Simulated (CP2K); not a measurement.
# SiF2 (SMILES F[Si]F) at GFN2-xTB

What is the vertical ionisation energy of SiF2 at GFN2-xTB? 

The calculation is run with CP2K 2026.2.

5 further runs of the same task are left out: 1 that didn't finish, 4 set aside as unsound or not needed.

**What is known from experiment.**

The species is the free difluorosilylene molecule, with a singlet ground state, X ¹A₁. All values are taken from reference works.

Geometry offers the most direct comparison. Microwave spectroscopy gives an equilibrium Si–F distance of 1.590 Å and an equilibrium F–Si–F angle of 100.8° [5], which correspond to the minimum of a calculated potential surface. The effective r₀ angle is 101.0° [4]. The rotational constants A₀ = 1.021, B₀ = 0.294 and C₀ = 0.228 cm⁻¹ [4] belong to the ground vibrational level, so constants computed from a static geometry differ from them by vibrational averaging.

For the gas, the symmetric stretch is given as 853 cm⁻¹ and the bend as 344 cm⁻¹ [3]. A second compilation puts the bend at 345 cm⁻¹, listed with matrix data but possibly from gas-phase work, and the symmetric and antisymmetric stretches of the matrix-isolated molecule at 851.5 and 864.6 cm⁻¹ [2]. These are observed fundamentals. Harmonic frequencies should lie above them, by roughly 10 cm⁻¹ for the stretches and less for the bend. The matrix values also contain a shift due to the host, which a calculation on the free molecule leaves out.

The electric dipole moment of the singlet is 1.23 ± 0.02 D [1].

Two excited states have r₀ structures from electronic spectroscopy. The triplet ³B₁ has a bond length of 1.586 Å and an angle of 113.1°, and the singlet ¹B₁ has 1.601 Å and 115.9° [3]. The origin T₀₀ of the triplet lies 26319.478 cm⁻¹ above the ground state [3]. It connects the lowest vibrational levels of the two states, so its counterpart is the adiabatic energy difference corrected for the change in zero-point energy, not the vertical excitation energy. The singlet A ¹B₁ is excited from the ground state at 225 nm in laser-induced fluorescence on fluorine-containing plasmas [6]. That wavelength marks a vibronic transition and is likewise no measure of the vertical energy.

The enthalpy of formation is much less settled. The values for the gas are −638 ± 6 kJ/mol at 298 K [9], −619 ± 17 kJ/mol from tensimetric work [7], −587.85 kJ/mol [8] and −582 kJ/mol from transpiration measurements [7]. The first two agree within their uncertainties. The last two are older values and carry less weight. With 56 kJ/mol between the extremes, the set can expose a gross error in a computed enthalpy but cannot rank good methods.

The first ionisation energy of 11.29 ± 0.1 eV, from retarding-potential-difference electron impact [10], is an old threshold. Later values are lower, near 10.8 eV, and it is a poor target for calculation.

Sources

[1] a printed reference work, on gas-phase electric dipole moments of inorganic molecules
[2] a printed reference work, on vibrational frequencies of triatomic metal halides
[3] a printed reference work, on spectroscopy of triatomic heavy carbene analogs
[4] a printed reference work, on rotational constants and geometry of small molecules
[5] a printed reference work, on gas-phase molecular structures of inorganic molecules
[6] a printed reference work, on laser-induced fluorescence detection of plasma species
[7] a printed reference work, on structures and heats of formation of silylenes
[8] a printed reference work, on thermochemical and exergy tables of inorganic chemicals
[9] a printed reference work, on enthalpies of formation of free radicals
[10] a printed reference work, on ionization and appearance potentials of silicon compounds

The runs below aren't set against these values.

**1. The structure to begin with**

SiF2 has 3 atoms, charge 0, and is taken as a singlet. As SMILES, `F[Si]F`. The shape is that of a PBE0-D4/def2-TZVP optimisation.

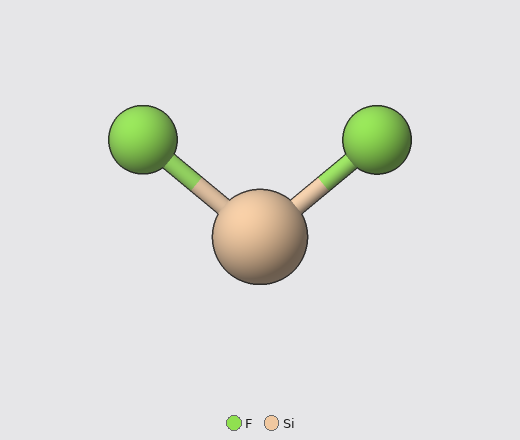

The structure, seen from a chosen angle (fluorine green, silicon light orange).

**2. A single-point energy at GFN2-xTB**

calc.inp

```
&GLOBAL
 PROJECT calc
 RUN_TYPE ENERGY
 PRINT_LEVEL MEDIUM
&END

&FORCE_EVAL
 METHOD QS
 &DFT
  &QS
   METHOD XTB
   EPS_DEFAULT 1.0E-10
   &XTB
    GFN_TYPE TBLITE
    &TBLITE
     METHOD GFN2
    &END
    CHECK_ATOMIC_CHARGES F
   &END
  &END
  # no periodic images
  &POISSON
   PERIODIC NONE
   POISSON_SOLVER ANALYTIC
  &END
  # self-consistent field
  &SCF
   SCF_GUESS ATOMIC
   EPS_SCF 1.0E-07
   MAX_SCF 150
   ADDED_MOS 2
   &DIAGONALIZATION
    ALGORITHM STANDARD
   &END
   &MIXING
    METHOD DIRECT_P_MIXING
    ALPHA 0.4
   &END
   &SMEAR ON
    METHOD FERMI_DIRAC
    ELECTRONIC_TEMPERATURE [K] 300
   &END
  &END
  # extra output
  &PRINT
   &MOMENTS
    PERIODIC F
    REFERENCE COM
    MAX_MOMENT 1
   &END
   &MO ON
    ENERGIES T
    OCCUPATION_NUMBERS T
    NDIGITS 6
    &EACH
     QS_SCF 0
    &END
    ADD_LAST NUMERIC
   &END
   &HIRSHFELD OFF
   &END
  &END
 &END
 &SUBSYS
  &CELL
   ABC 9 10.4 8.6
   PERIODIC NONE
  &END
  &COORD
   F      0.166300     1.246800     0.229400
   Si    -0.594900    -0.046400    -0.330100
   F      0.428600    -1.200400     0.100700
  &END
  &TOPOLOGY
   &CENTER_COORDINATES
   &END
  &END
 &END
&END
```

On the command line:

```
$ OMP_NUM_THREADS=1 cp2k.psmp calc.inp > calc.out
```

What it wrote:

```text
CP2K| version string:                                       CP2K version 2026.2
[...]
 GLOBAL| Method name                                                        CP2K
[...]
 GLOBAL| Run type                                                         ENERGY
[...]
                             - Atoms:                                          3
[...]
                             - Spherical basis functions:                     17
[...]
 Number of electrons:                                                         18
[...]
  *** SCF run converged in    16 steps ***
[...]
  Fermi energy:                                                -0.29434977572331
[...]
 TB_DIPOLE| Moment [Debye]         -2.22226566      -0.17330369      -1.23309506
 TB_DIPOLE| Derivative [a.u.]       0.00000000       0.00000000       0.00000000
[...]
 ENERGY| Total FORCE_EVAL ( QS ) energy [hartree]            -11.267644248097220
[...]
```

Run time: 0.2 s. Hardware: 1 thread of Arm Neoverse V2, shared host.

**3. The doublet cation at the same level**

calc.inp

```
&GLOBAL
  PROJECT_NAME calc
  RUN_TYPE ENERGY
  PRINT_LEVEL MEDIUM
&END GLOBAL
&FORCE_EVAL
  METHOD Quickstep
  &DFT
    CHARGE 1
    MULTIPLICITY 2
    UKS T
    # Quickstep
    &QS
      METHOD XTB
      EPS_DEFAULT 1.0E-10
      &XTB
        GFN_TYPE TBLITE
        &TBLITE
          METHOD GFN2
        &END TBLITE
        CHECK_ATOMIC_CHARGES F
      &END XTB
    &END QS
    &POISSON
      PERIODIC NONE
      POISSON_SOLVER ANALYTIC
    &END POISSON
    # self-consistent field
    &SCF
      SCF_GUESS ATOMIC
      EPS_SCF 1.0E-07
      MAX_SCF 150
      ADDED_MOS 2
      &DIAGONALIZATION
        ALGORITHM STANDARD
      &END DIAGONALIZATION
      &MIXING
        METHOD DIRECT_P_MIXING
        ALPHA 0.4
      &END MIXING
      &SMEAR ON
        METHOD FERMI_DIRAC
        ELECTRONIC_TEMPERATURE [K] 300
      &END SMEAR
    &END SCF
    # extra output
    &PRINT
      &MOMENTS
        PERIODIC F
        REFERENCE COM
        MAX_MOMENT 1
      &END MOMENTS
      &MO ON
        ENERGIES T
        OCCUPATION_NUMBERS T
        NDIGITS 6
        &EACH
          QS_SCF 0
        &END EACH
        ADD_LAST NUMERIC
      &END MO
      &HIRSHFELD OFF
      &END HIRSHFELD
    &END PRINT
  &END DFT
  &SUBSYS
    # vacuum box
    &CELL
      ABC [angstrom] 9 10.4 8.6
      PERIODIC NONE
    &END CELL
    &COORD
      F      0.166300     1.246800     0.229400
      Si    -0.594900    -0.046400    -0.330100
      F      0.428600    -1.200400     0.100700
    &END COORD
    &TOPOLOGY
      &CENTER_COORDINATES
      &END CENTER_COORDINATES
    &END TOPOLOGY
  &END SUBSYS
&END FORCE_EVAL
```

On the command line:

```
$ OMP_NUM_THREADS=1 cp2k.psmp -i calc.inp > calc.out 2>&1
```

What it wrote:

```text
CP2K| version string:                                       CP2K version 2026.2
[...]
 GLOBAL| Method name                                                        CP2K
[...]
 GLOBAL| Run type                                                         ENERGY
[...]
                             - Atoms:                                          3
[...]
                             - Spherical basis functions:                     17
[...]
 Number of electrons:                                                          9
[...]
  *** SCF run converged in    24 steps ***
[...]
  Fermi energy:                                                -0.75073222527360
[...]
 TB_DIPOLE| Moment [Debye]         -1.97578509      -0.15409155      -1.09632852
 TB_DIPOLE| Derivative [a.u.]       0.00000000       0.00000000       0.00000000
[...]
 ENERGY| Total FORCE_EVAL ( QS ) energy [hartree]            -10.699734227224726
[...]
```

Wall time 0.24 s (1 thread of Arm Neoverse V2, shared host).

**4. Results**

At GFN2-xTB:

| quantity | value |
| --- | --- |
| singlet SiF2: total energy | -11.26764 Eh |
| singlet SiF2: dipole moment (from atomic charges alone) | 2.55 D |
| singlet SiF2: HOMO energy | -10.72 eV |
| singlet SiF2: LUMO energy | -7.11 eV |
| singlet SiF2: HOMO–LUMO gap | 3.61 eV |
| doublet cation: total energy | -10.69973 Eh |
| doublet cation: HOMO energy (highest over α and β) | -20.65 eV |
| doublet cation: LUMO energy (lowest over α and β) | -20.21 eV |
| vertical ionisation energy (to the doublet cation) | 15.454 eV |

**Reading.** Removing an electron at fixed nuclei costs 15.45 eV (356 kcal/mol). No empirical shift is applied, and without it xTB methods put this difference several eV too high. The dipole (singlet SiF2) comes from point charges on the atoms alone, without atomic dipoles, so it is partial.
